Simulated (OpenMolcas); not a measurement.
**One shape, several levels: quartet HS**

We compute a comparison of 6 runs (UHF/3-21G, U-r2SCAN/3-21G, UM06-2X/3-21G, UPBE/3-21G, ROMP2/3-21G, ROCCSD(T)/3-21G) of quartet HS. 

Program for the calculation: OpenMolcas 26.06.

**What is known from experiment.**

HS is a diatomic radical with a single S–H σ bond and an unpaired electron in a π orbital that is essentially a sulfur 3p lone-pair orbital. All values here are taken from reference works.

The ground-state bond length is 1.341 Å [9], in line with the usual equilibrium distance. The harmonic frequency of the same state is 2697.0 cm⁻¹ [9]; this is an older value, and later measurements run from about the same figure to some 15 cm⁻¹ above it. The bond dissociation energy D₀ is given as 3.53 eV [8], which is low against the usual value of about 3.6 eV. As a D₀, it is smaller than the well depth of a calculated potential curve by the zero-point energy, about 0.17 eV.

The bond is only weakly polar, with a dipole moment of 0.758 D [7].

Removing an electron from the π shell takes 10.4219 ± 0.0004 eV [4]. Adding one fills that shell and gives closed-shell HS⁻; the electron affinity is listed as 2.319 ± 0.01 eV [5] and as 2.314 eV [6], a difference that lies within the uncertainty of the first.

For the gas-phase enthalpy of formation, the values are 143.0 ± 0.8 kJ/mol at 298 K [3], 138.5 ± 8 kJ/mol at 298 K [2] and 145 ± 20 kJ/mol [1]. They span 6.5 kJ/mol and agree within their uncertainties, the first being much the most tightly bounded.

Sources

[1] a printed reference work, on thermochemical and electrochemical data tables
[2] a printed reference work, on heats of formation of free radicals
[3] a printed reference work, on enthalpies of formation of free radicals
[4] a printed reference work, on ionisation energies of gas-phase atoms and small molecules
[5] a printed reference work, on electron affinities from negative-ion charge transfer reactions
[6] a printed reference work, on electron affinities and ionization of atoms and molecules
[7] a printed reference work, on electric dipole moments of small molecules
[8] a printed reference work, on spectroscopic constants of diatomic molecules
[9] a printed reference work, on ab initio calculations of small molecule properties

This is context; the session makes no direct comparison.

**1. Starting point**

The species is HS (2 atoms), meant as a quartet with charge 0. As SMILES of the parent species, `[SH]`. The shape is that of a GFN2-xTB optimisation. That shape belongs to the parent species and isn't relaxed for this state.

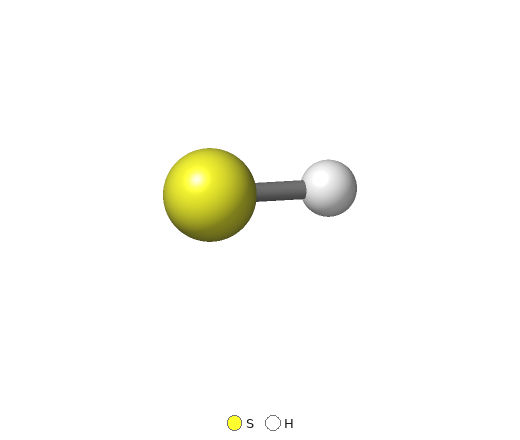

Viewed from a chosen angle; sulfur yellow, hydrogen white.

**2. The energy at UHF/3-21G (run 1)**

test.input

```
&GATEWAY
 BasLib = $CurrDir
 Coord
 2
 angstrom
 S        0.568010      -0.185670       0.292090
 H       -0.568010       0.185670      -0.292090
 Basis = 3-21G
 Group = NoSym

&SEWARD

&SCF
 UHF
 Spin = 4
 Thresholds = 1e-10 1e-07 1e-07 1e-05
 PrOrbitals = 1 1
```

The basis set 3-21G is read from a file made from the Basis Set Exchange's data (not shown).

Command:

```sh
$ export MOLCAS_MEM=1860
$ pymolcas test.input > test.log
```

Standard output:

```text
--- Start Module: gateway ---
[...]
--- Stop Module: gateway /rc=_RC_ALL_IS_WELL_ ---
--- Start Module: seward ---
[...]
      Basis functions           15
--- Stop Module: seward /rc=_RC_ALL_IS_WELL_ ---
--- Start Module: scf ---
[...]
       Convergence after  14 Iterations
[...]
::    Total SCF energy                               -395.9003616553
[...]
      Total spin, S                                     1.5001257293
[...]
      Total electronic charge=   17.000000
      Total            charge=   -0.000000
[...]
      Dipole Moment (debye):
      Origin of the operator (angstrom)=    0.5333   -0.1743    0.2742
                   X=  8.9670E-01               Y= -2.9311E-01               Z=  4.6111E-01           Total=  1.0500E+00
      Quadrupole Moment (debye*angstrom):
[...]
--- Stop Module: scf /rc=_RC_ALL_IS_WELL_ ---
[...]
```

It took 1.8 s on 1 thread of Arm Neoverse V1, shared host; peak memory 0.37 GiB.

**3. The energy at U-r2SCAN/3-21G (run 2)**

test.inp

```
>>> EXPORT MOLCAS_PRINT=2

&GATEWAY
 BASLIB
 $CurrDir
 COORD
 2
 angstrom
 S        0.568010      -0.185670       0.292090
 H       -0.568010       0.185670      -0.292090
 BASIS
 3-21G
 GROUP
 NoSym

&SEWARD
 GRIDINPUT
 Grid=UltraFine
 End of Grid

&SCF
 UHF
 SPIN
 4
 KSDFT
 2
 1.0 MGGA_X_R2SCAN
 1.0 MGGA_C_R2SCAN
 THRESHOLDS
 1e-10 1e-07 1e-07 1e-05
 PRORBITALS
 1 1
```

The basis set 3-21G is read from a file made from the Basis Set Exchange's data (not shown).

Command:

```sh
$ export MOLCAS_MEM=1860
$ pymolcas test.inp > test.log
```

Standard output:

```text
--- Start Module: gateway ---
[...]
--- Stop Module: gateway /rc=_RC_ALL_IS_WELL_ ---
--- Start Module: seward ---
[...]
      Basis functions           15
--- Stop Module: seward /rc=_RC_ALL_IS_WELL_ ---
--- Start Module: scf ---
[...]
       Convergence after  13 Iterations
[...]
::    Total KS-DFT energy                            -396.4667159146
[...]
      Total spin, S                                     1.5000733438
[...]
      Total electronic charge=   17.000000
      Total            charge=   -0.000000
[...]
      Dipole Moment (debye):
      Origin of the operator (angstrom)=    0.5333   -0.1743    0.2742
                   X=  9.4294E-01               Y= -3.0823E-01               Z=  4.8489E-01           Total=  1.1042E+00
      Quadrupole Moment (debye*angstrom):
[...]
--- Stop Module: scf /rc=_RC_ALL_IS_WELL_ ---
[...]
```

It took 4.5 s on 1 thread of Arm Neoverse V1, shared host; peak memory 0.37 GiB.

Runs 3 to 5 aren't shown in full; the table further down has their settings and results.

**4. The energy at ROCCSD(T)/3-21G (run 6)**

test.input

```
* HS CCSD(T)
>>> EXPORT MOLCAS_PRINT=2
&GATEWAY
BasLib
$CurrDir
Coord
2
angstrom
S        0.568010      -0.185670       0.292090
H       -0.568010       0.185670      -0.292090
Basis
3-21G
Group
NoSym
&SEWARD
&SCF
UHF
Spin
4
Thresholds
1e-10 1e-07 1e-07 1e-05
PrOrbitals
1 1
&RASSCF
FileOrb
$Project.UnaOrb
Spin
4
Nactel
3 0 0
Inactive
7
Ras2
3
OutOrbitals
Canonical
OrbListing
Nothing
&MOTRA
JobIph
Frozen
5
&CCSDT
CCT
Triples
3
Iterations
80
Accuracy
1e-08
Extrapolation
5 4
```

The basis set 3-21G is read from a file made from the Basis Set Exchange's data (not shown).

Command:

```sh
$ export MOLCAS_MEM=1860
$ pymolcas test.input > test.log
```

Standard output:

```text
--- Start Module: gateway ---
[...]
--- Stop Module: gateway /rc=_RC_ALL_IS_WELL_ ---
[...]
      Basis functions           15
[...]
       Convergence after  14 Iterations
[...]
::    Total SCF energy                               -395.9003616553
[...]
      Total spin, S                                     1.5001257293
[...]
      Number of active orbitals                  3
[...]
      Spin quantum number                      1.5
[...]
      Active orbitals                            3
[...]
      Number of CSFs                             1
[...]
      Number of root(s) required                 1
[...]
      Convergence after  5 iterations
[...]
      printout of CI-coefficients larger than  0.05 for root  1
      energy=    -395.900083
      conf/sym  111     Coeff  Weight
             1  uuu   1.00000 1.00000
      Natural orbitals and occupation numbers for root  1
      sym 1:   1.000000   1.000000   1.000000
      ************************************************************************************************************************
      *                                                    Final results                                                     *
[...]
::    RASSCF root number  1 Total energy:   -395.90008314
[...]
      Total electronic charge=   17.000000
      Total            charge=   -0.000000
[...]
      Dipole Moment (debye):
      Origin of the operator (angstrom)=    0.5333   -0.1743    0.2742
                   X=  9.0580E-01               Y= -2.9609E-01               Z=  4.6579E-01           Total=  1.0607E+00
      Quadrupole Moment (debye*angstrom):
[...]
--- Start Module: motra ---
[...]
      Convergence after                    12  Iterations
      Total energy (diff) :    -395.93312753       0.00000000
[...]
 METHOD                       : CCSD+T(CCSD)+<T3(1)WT1>+<T3(1)UT2> = CCSD(T)
[...]
       CCSD     =      -395.9331275299508
[...]
```

Wall time 2.4 s (1 thread of Arm Neoverse V1, shared host); peak memory 0.37 GiB.

**5. Overview of the runs**

```tsv
run	level	integration grid	frozen core orbitals	energy (Eh)	dipole moment (D)	HOMO energy (eV)	⟨S²⟩	wall time
1	UHF/3-21G	–	–	-395.900362	1.05	-3.96	3.751	1.8 s
2	U-r2SCAN/3-21G	UltraFine	–	-396.466716	1.10	-0.04	3.750	4.5 s
3	UM06-2X/3-21G	UltraFine	–	-396.486458	1.15	-1.70	3.751	4.5 s
4	UPBE/3-21G	UltraFine	–	-396.336772	1.11	0.32	3.750	3.6 s
5	ROMP2/3-21G	–	5	-395.927807	–	–	–	2.4 s
6	ROCCSD(T)/3-21G	–	5	-395.933275	–	–	–	2.4 s
```

**6. Outcome**

```
             quantity          value
  run 6: total energy  -395.93327 Eh
run 6: (T) correction      -0.15 mEh
```

In words: Over runs 1, 2, 3, 4 the dipole moment (its size) runs from 1.05 D (UHF/3-21G) to 1.15 D (UM06-2X/3-21G). Totals of different functionals can't be ranked against each other. All runs together took 19 s, the longest 4.5 s.
